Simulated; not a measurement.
**SiF2 (SMILES F[Si]F) at 5 levels**

We compute a comparison of 5 runs (B2PLYP/STO-3G, CAM-B3LYP/STO-3G, PBE/STO-3G, revPBE/STO-3G, UMP2/STO-3G) of SiF2. 

The calculation is run with an electronic-structure code.

41 further runs of the same task are left out: 3 that didn't finish, 38 set aside as unsound or not needed.

**Experimental background.**

The species is the free difluorosilylene molecule, with a singlet ground state, X ¹A₁. All values are taken from reference works.

Geometry offers the most direct comparison. Microwave spectroscopy gives an equilibrium Si–F distance of 1.590 Å and an equilibrium F–Si–F angle of 100.8° [5], which correspond to the minimum of a calculated potential surface. The effective r₀ angle is 101.0° [4]. The rotational constants A₀ = 1.021, B₀ = 0.294 and C₀ = 0.228 cm⁻¹ [4] belong to the ground vibrational level, so constants computed from a static geometry differ from them by vibrational averaging.

For the gas, the symmetric stretch is given as 853 cm⁻¹ and the bend as 344 cm⁻¹ [3]. A second compilation puts the bend at 345 cm⁻¹, listed with matrix data but possibly from gas-phase work, and the symmetric and antisymmetric stretches of the matrix-isolated molecule at 851.5 and 864.6 cm⁻¹ [2]. These are observed fundamentals. Harmonic frequencies should lie above them, by roughly 10 cm⁻¹ for the stretches and less for the bend. The matrix values also contain a shift due to the host, which a calculation on the free molecule leaves out.

The electric dipole moment of the singlet is 1.23 ± 0.02 D [1].

Two excited states have r₀ structures from electronic spectroscopy. The triplet ³B₁ has a bond length of 1.586 Å and an angle of 113.1°, and the singlet ¹B₁ has 1.601 Å and 115.9° [3]. The origin T₀₀ of the triplet lies 26319.478 cm⁻¹ above the ground state [3]. It connects the lowest vibrational levels of the two states, so its counterpart is the adiabatic energy difference corrected for the change in zero-point energy, not the vertical excitation energy. The singlet A ¹B₁ is excited from the ground state at 225 nm in laser-induced fluorescence on fluorine-containing plasmas [6]. That wavelength marks a vibronic transition and is likewise no measure of the vertical energy.

The enthalpy of formation is much less settled. The values for the gas are −638 ± 6 kJ/mol at 298 K [9], −619 ± 17 kJ/mol from tensimetric work [7], −587.85 kJ/mol [8] and −582 kJ/mol from transpiration measurements [7]. The first two agree within their uncertainties. The last two are older values and carry less weight. With 56 kJ/mol between the extremes, the set can expose a gross error in a computed enthalpy but cannot rank good methods.

The first ionisation energy of 11.29 ± 0.1 eV, from retarding-potential-difference electron impact [10], is an old threshold. Later values are lower, near 10.8 eV, and it is a poor target for calculation.

Sources

[1] a printed reference work, on gas-phase electric dipole moments of inorganic molecules
[2] a printed reference work, on vibrational frequencies of triatomic metal halides
[3] a printed reference work, on spectroscopy of triatomic heavy carbene analogs
[4] a printed reference work, on rotational constants and geometry of small molecules
[5] a printed reference work, on gas-phase molecular structures of inorganic molecules
[6] a printed reference work, on laser-induced fluorescence detection of plasma species
[7] a printed reference work, on structures and heats of formation of silylenes
[8] a printed reference work, on thermochemical and exergy tables of inorganic chemicals
[9] a printed reference work, on enthalpies of formation of free radicals
[10] a printed reference work, on ionization and appearance potentials of silicon compounds

This is context; the session makes no direct comparison.

### 1 The molecule

SiF2 has 3 atoms, charge 0, and is taken as a singlet. As SMILES, `F[Si]F`. The F3–Si2 distance was set to 3.203 Å, away from the relaxed value. At this shape a bond of the SMILES string is far longer than usual.

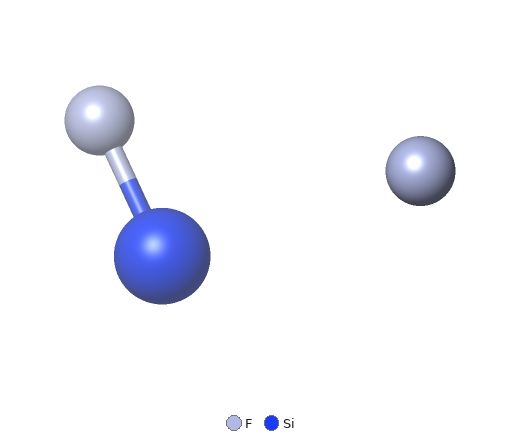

The structure, seen from a chosen angle (fluorine light blue, silicon blue).

### 2 The energy at B2PLYP/STO-3G (run 1)

Input file in.yaml:

```yaml
crystal:
  periodic: [false, false, false]
  atoms:
    - symbol: F
      position_ang: [-0.857178, 2.400775, -0.201391]
    - symbol: Si
      position_ang: [-1.618378, 1.107575, -0.760891]
    - symbol: F
      position_ang: [0.428600, -1.200400, 0.100700]
basis:
  gaussian: {orbitals: STO-3G}
hamiltonian: {xc: {name: B2PLYP}}
correlation: {frozen_orbitals: {F: 1, Si: 5}}
accuracy: high
```

The run is started by

```
$ dft run in.yaml --threads 1 --pin off --max-ram 2610MiB --events-out events.jsonl --progress --plain --runs-dir runs
```

Output:

```text
Warning: RAYON_NUM_THREADS=1 ignored (pool sized by the plan → 1); use --threads N
Functional definition: B2PLYP
  name "B2PLYP"
  parameter a = 0.53
  parameter c = 0.27
  exchange = (1 - a)*b88_x + a*exact_x
  correlation = (1 - c)*lyp_c + c*(mp2_os + mp2_ss)
304 factors; integrals over basis functions are off by at most 2.5e-8 eV
mean field evaluation 1: about -13115.9970 eV, gradient 1.9e1 eV
mean field evaluation 2: about -13116.0085 eV, gradient 1.9e1 eV
mean field evaluation 4: about -13112.1586 eV, gradient 4.4e1 eV
mean field evaluation 8: about -13117.5306 eV, gradient 9.6e0 eV
mean field evaluation 16: about -13123.0561 eV, gradient 4.6e-4 eV
mean field evaluation 32: about -13122.8417 eV, gradient 4.6e0 eV
mean field evaluation 64: about -12993.3682 eV, gradient 4.5e1 eV
mean field -13123.05605586 eV, -482.2634149260 hartree, gradient 1.0e-8 eV, S^2 0.000000; 6 other end points of the search recorded, 0 dependent functions left out; unrestricted orbitals would lower it
7 core orbitals not correlated: weight in the atoms' cores, before any rotation towards them, 1.000 or more for the frozen orbitals, at most 0.000 for the correlated occupied ones
reference -13123.05606944 eV, -482.2634154251 hartree; 9, 9 occupied and 3, 3 virtual orbitals, 304 factors
second order -9.06307889 eV of doubles, -0.00000000 eV of singles
Total energy: -13125.50310074 eV, -482.3533421667 hartree
```

Run time: 1.8 s. Hardware: 1 thread of Arm Neoverse V1, shared host; peak memory 0.093 GiB.

### 3 The energy at CAM-B3LYP/STO-3G (run 2)

Input file run.yaml:

```yaml
crystal:
  periodic: [false, false, false]
  atoms:
    - {symbol: F, position_ang: [-0.857178, 2.400775, -0.201391]}
    - {symbol: Si, position_ang: [-1.618378, 1.107575, -0.760891]}
    - {symbol: F, position_ang: [0.428600, -1.200400, 0.100700]}
basis:
  gaussian:
    orbitals: STO-3G
hamiltonian:
  xc: {name: CAM-B3LYP}
accuracy: high
```

The run is started by

```
$ dft run run.yaml --threads 1 --pin off --max-ram 2610MiB --events-out events.jsonl --progress --plain --runs-dir runs
```

Output (excerpt; [...] marks lines left out):

```text
Warning: RAYON_NUM_THREADS=1 ignored (pool sized by the plan → 1); use --threads N
Functional definition: CAM-B3LYP
  name "CAM-B3LYP"
[...]
304 factors; integrals over basis functions are off by at most 2.5e-8 eV
135 factors; integrals over basis functions are off by at most 7.7e-10 eV
[...]
mean field -13131.14583026 eV, -482.5607086518 hartree, gradient 1.1e-8 eV, S^2 0.000000; 6 other end points of the search recorded, 0 dependent functions left out
reference -13131.14584051 eV, -482.5607090285 hartree; 16, 16 occupied and 3, 3 virtual orbitals, 304 factors
Total energy: -13131.14584051 eV, -482.5607090285 hartree
```

It took 1.5 s on 1 thread of Arm Neoverse V1, shared host; peak memory 0.091 GiB.

Run 3 isn't shown in full; the table further down has it.

### 4 The energy at revPBE/STO-3G (run 4)

Input file input.yaml:

```yaml
crystal:
  periodic: [false, false, false]
  atoms:
    - {symbol: F, position_ang: [-0.857178, 2.400775, -0.201391]}
    - {symbol: Si, position_ang: [-1.618378, 1.107575, -0.760891]}
    - {symbol: F, position_ang: [0.428600, -1.200400, 0.100700]}
basis:
  gaussian:
    orbitals: STO-3G
accuracy: high
hamiltonian:
  xc: {name: revPBE}
```

The run is started by

```
$ dft run input.yaml --threads 1 --pin off --max-ram 2610MiB --events-out events.jsonl --progress --plain --runs-dir runs
```

Output (excerpt; [...] marks lines left out):

```text
Warning: RAYON_NUM_THREADS=1 ignored (pool sized by the plan → 1); use --threads N
Functional definition: revPBE
  name "revPBE"
[...]
304 factors; integrals over basis functions are off by at most 2.5e-8 eV
[...]
mean field -13132.26395447 eV, -482.6017989586 hartree, gradient 1.5e-8 eV, S^2 0.000000; 7 other end points of the search recorded, 0 dependent functions left out
reference -13132.26395605 eV, -482.6017990165 hartree; 16, 16 occupied and 3, 3 virtual orbitals, 304 factors
Total energy: -13132.26395605 eV, -482.6017990165 hartree
```

It took 3 s on 1 thread of Arm Neoverse V1, shared host.

### 5 A single-point energy at UMP2/STO-3G (run 5)

Input file input.yaml:

```yaml
basis:
  gaussian:
    orbitals: STO-3G
crystal:
  periodic: [false, false, false]
  atoms:
    - symbol: F
      position_ang: [-0.857178, 2.400775, -0.201391]
    - symbol: Si
      position_ang: [-1.618378, 1.107575, -0.760891]
    - symbol: F
      position_ang: [0.428600, -1.200400, 0.100700]
magnetization:
  spin_polarized: true
correlation:
  method: mp2
  frozen_orbitals: {F: 1, Si: 5}
accuracy: high
```

The run is started by

```
$ dft run input.yaml --threads 1 --pin off --max-ram 2610MiB --events-out events.jsonl --progress --plain --runs-dir runs
```

Output (excerpt; [...] marks lines left out):

```text
Warning: RAYON_NUM_THREADS=1 ignored (pool sized by the plan → 1); use --threads N
Functional definition: HF
  name "HF"
[...]
304 factors; integrals over basis functions are off by at most 2.5e-8 eV
[...]
mean field -13103.77907213 eV, -481.5549988405 hartree, gradient 2.0e-8 eV, S^2 0.995709; 17 other end points of the search recorded, 0 dependent functions left out
7 core orbitals not correlated: weight in the atoms' cores, before any rotation towards them, 1.000 or more for the frozen orbitals, at most 0.000 for the correlated occupied ones
reference -13103.77907213 eV, -481.5549988405 hartree; 9, 9 occupied and 3, 3 virtual orbitals, 304 factors
second order -1.13263625 eV of doubles, -0.00000000 eV of singles
Total energy: -13104.91170838 eV, -481.5966224549 hartree
```

Wall time 0.83 s (1 thread of Arm Neoverse V1, shared host).

### 6 The series

```
run             level  frozen core orbitals  energy (Eh)  wall time
  1     B2PLYP/STO-3G                     7  -482.353342      1.8 s
  2  CAM-B3LYP/STO-3G                     –  -482.560709      1.5 s
  3        PBE/STO-3G                     –  -482.362480      3.3 s
  4     revPBE/STO-3G                     –  -482.601799        3 s
  5       UMP2/STO-3G                     7  -481.596622     0.83 s
```

### 7 Results

```
                                          quantity          value
                               run 5: total energy  -481.59662 Eh
run 5: correlation energy (7 core orbitals frozen)      -41.6 mEh
          run 5: ⟨S²⟩ of the reference determinant          0.996
```

In words: Totals of different functionals can't be ranked against each other. In run 1 the log says that unrestricted orbitals would lower the reference, so the values rest on an unstable closed-shell determinant (other closed-shell runs at this shape may share the fault). In runs 1, 2, 3, 4, 5 the basis is minimal, so the values are rough. In runs 1, 2, 3, 4 a closed-shell determinant meets a far-stretched bond, which it describes badly. Spin contamination of the reference: run 5 ⟨S²⟩ = 1.00. Where it is this large, the reference is a mixture of spin states, and values that rest on it are in doubt. All runs together took 10 s, the longest 3.3 s.
